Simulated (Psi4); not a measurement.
**Cu2 (SMILES [Cu][Cu]) at OMP2/def2-SVPD (density fitting for correlation)**

Aim: the energy change on altering one bond length of Cu2 at OMP2/def2-SVPD (density fitting for correlation), from 2 runs. 

Program for the calculation: Psi4 1.11.

15 further runs of the same task are left out: 15 that didn't finish.

**What is known from experiment.**

The values below describe the free Cu₂ molecule and are all taken from reference works. The spectroscopic constants refer to its ¹Σg⁺ ground state.

Supersonic beam spectroscopy, applied to dimers in a jet, gives a first ionisation potential of 7.894 ± 0.015 eV [2]. A second compilation lists 7.90 eV [1], the same within that uncertainty. The jet work also gives a harmonic stretching frequency of 266.1 cm⁻¹ [2]. Compiled spectroscopic data put ωe at 266.4 cm⁻¹ [6], while another value from gas-phase spectroscopy is 264.55 cm⁻¹ [3]. These three frequencies span just under 2 cm⁻¹.

Optical spectroscopy of the gas-phase dimer gives an equilibrium bond length of 2.220 Å [2]. A compiled distance of 4.19 a.u. [7] agrees with this to within 0.01 Å. Another compilation has 2.21 Å [6], slightly below the usual 2.22 Å and possibly truncated, so 2.220 Å is the better reference.

High-temperature mass spectrometry gives a dissociation energy D₀ of 2.04 eV, corrected to 0 K with partition functions [3]. Compiled bond energies of 46 kcal/mol [4] and 45 ± 2 kcal/mol [5] correspond to about 2.0 eV, and the mass-spectrometric result lies right at the upper limit of the range quoted for the latter. A well depth Dₑ calculated with fixed nuclei should be compared with D₀ only after subtracting the zero-point energy of the stretch, about 0.02 eV.

Thermochemical tables give a standard enthalpy of formation of 484.2 kJ/mol for the gaseous dimer [8]. This is measured from solid copper, so it combines the cost of vaporising two atoms with the energy regained when they bind, and is not itself a bond energy.

Sources

[1] a printed reference work, on ionic radii, ionisation potentials and electron affinities
[2] a printed reference work, on bond lengths and energies of transition metal dimers
[3] a printed reference work, on spectroscopic constants of transition-metal dimer molecules
[4] a printed reference work, on lone pairs, electronegativity and diatomic bond energies
[5] a printed reference work, on relativistic effects in heavy metal hydrides and dimers
[6] a printed reference work, on molecular orbitals and spectroscopic parameters of dimers
[7] a printed reference work, on real-space finite-difference calculations of diatomic molecules
[8] a printed reference work, on standard thermodynamic properties of inorganic substances

This is context; the session makes no direct comparison.

### Step 1. Starting point

The species is Cu2 (2 atoms), meant as a singlet with charge 0. As SMILES, `[Cu][Cu]`. Geometry: the measured bond length.

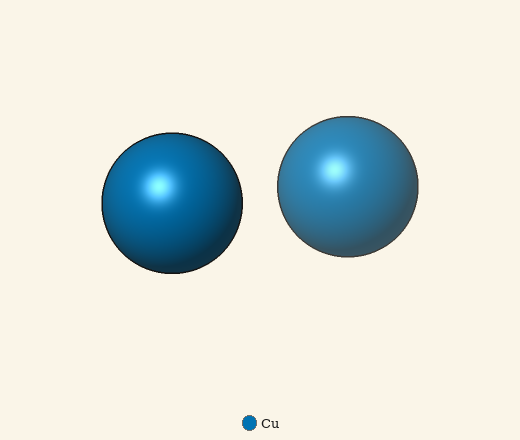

Viewed from a chosen angle; copper blue.

### Step 2. A single-point energy at OMP2/def2-SVPD (density fitting for correlation)

job.in

```
memory 1.6 GB

molecule m {
  0 1
  Cu     0.00000000     0.00000000     0.00000000
  Cu     0.00000000     0.00000000     4.19462508
  units au
  symmetry c1
}

set basis def2-SVPD
set reference rhf
set puream true
set e_convergence 1e-09
set d_convergence 1e-08
set scf_type pk
set num_frozen_docc 10

energy("omp2")
```

Run with:

```bash
$ psi4 -i job.in -o job.out -n 1
```

job.out:

```text
[...]
  Running in c1 symmetry.
[...]
  Nuclear repulsion =  200.494676868713157
[...]
  Multiplicity = 1
[...]
  Nalpha       = 29
  Nbeta        = 29
[...]
    Number of basis functions: 68
[...]
   @RHF iter   1: -3274.05663007731482   -3.67553e+00   4.03189e-02 ADIIS/DIIS
[...]
   @RHF iter  13: -3277.39748615907365   -2.86491e-11   5.72786e-09 DIIS
[...]
    Orbital Energies [Eh]
    ---------------------
    Doubly Occupied:
       1A   -328.754759     2A   -328.754731     3A    -40.792547
       4A    -40.792540     5A    -35.602675     6A    -35.602667
       7A    -35.602363     8A    -35.602363     9A    -35.602345
      10A    -35.602345    11A     -4.987986    12A     -4.987144
      13A     -3.307275    14A     -3.300400    15A     -3.300400
      16A     -3.300154    17A     -3.299799    18A     -3.299799
      19A     -0.495880    20A     -0.485880    21A     -0.485880
      22A     -0.469212    23A     -0.469212    24A     -0.462665
      25A     -0.462665    26A     -0.447585    27A     -0.447585
      28A     -0.435599    29A     -0.229242
[...]
  @RHF Final Energy: -3277.39748615907365
   => Energetics <=
    Nuclear Repulsion Energy =            200.4946768687131566
    One-Electron Energy =               -4981.0169316465771772
    Two-Electron Energy =                1503.1247686187903128
    Total Energy =                      -3277.3974861590736509
[...]
 Multipole Moments:
 ------------------------------------------------------------------------------------
     Multipole            Electronic (a.u.)      Nuclear  (a.u.)        Total (a.u.)
 ------------------------------------------------------------------------------------
 L = 1.  Multiply by 2.5417464519 to convert [e a0] to [Debye]
 Dipole X            :         -0.0000000            0.0000000           -0.0000000
 Dipole Y            :          0.0000000            0.0000000            0.0000000
 Dipole Z            :         -0.0000000            0.0000000           -0.0000000
 Magnitude           :                                                    0.0000000
[...]
	Warning: cc_lambda option is changed to TRUE
	For this residual convergence, default PCG convergence is:     1.00e-07
[...]
	DF-MP2 Total Energy (a.u.)         : -3278.16788004135378
[...]
	DF-MP2 Total Energy (a.u.)         : -3278.18850229173177
[...]
	DF-OMP2 Total Energy (a.u.)        : -3278.18850229153031
[...]
```

It took 22 s on 1 thread of Intel Xeon Platinum 8488C (Sapphire Rapids), shared host; peak memory 0.28 GiB.

### Step 3. The distorted shape at the same level

cu2_ase.py

```python
import numpy as np
from ase.calculators.psi4 import Psi4
from ase import Atoms

a = Atoms(['Cu', 'Cu'], positions=[
    [0.000000, 0.000000, -1.775800],
    [0.000000, 0.000000, 2.219700],
])
calc = Psi4(atoms=a, method='omp2', basis='def2-SVPD', memory='1600MB', num_threads=1, charge=0, multiplicity=1, label='calc')
calc.psi4.set_options({'puream': True, 'e_convergence': 1e-09, 'd_convergence': 1e-08, 'scf_type': 'pk', 'num_frozen_docc': 10})
a.calc = calc

print(f'energy: {a.get_potential_energy():.6f} eV')
```

Run with:

```bash
$ python cu2_ase.py
```

calc.dat:

```text
[...]
  Running in c1 symmetry.
[...]
  Nuclear repulsion =  111.384816461887127
[...]
  Multiplicity = 1
[...]
  Nalpha       = 29
  Nbeta        = 29
[...]
    Number of basis functions: 68
[...]
   @RHF iter   1: -3274.07919461319170   -4.71975e+00   3.93214e-02 DIIS/ADIIS
[...]
   @RHF iter  12: -3277.35116842718026   -8.32188e-11   8.96015e-09 DIIS
[...]
    Orbital Energies [Eh]
    ---------------------
    Doubly Occupied:
       1A   -328.764771     2A   -328.764765     3A    -40.800437
       4A    -40.800435     5A    -35.611077     6A    -35.611077
       7A    -35.611075     8A    -35.611075     9A    -35.610832
      10A    -35.610825    11A     -5.001117    12A     -5.001112
      13A     -3.317104    14A     -3.317104    15A     -3.317086
      16A     -3.317086    17A     -3.316718    18A     -3.316662
      19A     -0.483805    20A     -0.483805    21A     -0.483776
      22A     -0.483776    23A     -0.483357    24A     -0.483357
      25A     -0.483085    26A     -0.483085    27A     -0.482567
      28A     -0.481880    29A     -0.181923
[...]
  @RHF Final Energy: -3277.35116842718026
   => Energetics <=
    Nuclear Repulsion Energy =            111.3848164618871266
    One-Electron Energy =               -4802.0424249126936047
    Two-Electron Energy =                1413.3064400236260099
    Total Energy =                      -3277.3511684271798003
[...]
 Multipole Moments:
 ------------------------------------------------------------------------------------
     Multipole            Electronic (a.u.)      Nuclear  (a.u.)        Total (a.u.)
 ------------------------------------------------------------------------------------
 L = 1.  Multiply by 2.5417464519 to convert [e a0] to [Debye]
 Dipole X            :          0.0000000            0.0000000            0.0000000
 Dipole Y            :          0.0000000            0.0000000            0.0000000
 Dipole Z            :          0.0000001            0.0000000            0.0000001
 Magnitude           :                                                    0.0000001
[...]
	Warning: cc_lambda option is changed to TRUE
	For this residual convergence, default PCG convergence is:     1.00e-07
[...]
	DF-MP2 Total Energy (a.u.)         : -3278.08837374705854
[...]
	DF-MP2 Total Energy (a.u.)         : -3278.10211223628221
[...]
	DF-OMP2 Total Energy (a.u.)        : -3278.10211223558599
[...]
```

Standard output:

```text
energy: -89201.702003 eV
```

Wall time 17 s (1 thread of Intel Xeon Platinum 8488C (Sapphire Rapids), shared host); peak memory 0.29 GiB.

### Step 4. Summary of results

At OMP2/def2-SVPD (density fitting for correlation), 10 core orbitals frozen:

```
                                                           quantity           value
                                          first shape: total energy  -3278.18850 Eh
                   first shape: HOMO energy (Hartree–Fock orbitals)        -6.24 eV
                   first shape: LUMO energy (Hartree–Fock orbitals)         0.45 eV
                 first shape: HOMO–LUMO gap (Hartree–Fock orbitals)         6.69 eV
          first shape: correlation energy (10 core orbitals frozen)      -791.0 mEh
                                      distorted shape: total energy  -3278.10211 Eh
               distorted shape: HOMO energy (Hartree–Fock orbitals)        -4.95 eV
               distorted shape: LUMO energy (Hartree–Fock orbitals)        -0.61 eV
             distorted shape: HOMO–LUMO gap (Hartree–Fock orbitals)         4.34 eV
      distorted shape: correlation energy (10 core orbitals frozen)      -750.9 mEh
energy change with the Cu1–Cu2 bond stretched from 2.220 to 3.995 Å        2.351 eV
```

What this shows: One bond (distorted shape) is far stretched, which a spin-restricted single reference describes badly; perturbation theory on it can break down and give far too much correlation. With the Cu1–Cu2 bond stretched from 2.220 to 3.995 Å the energy rises by 2.35 eV (227 kJ/mol). The first shape isn't relaxed at this level, so the change isn't measured from a minimum. A restricted reference can't describe the breaking bond well at this length.
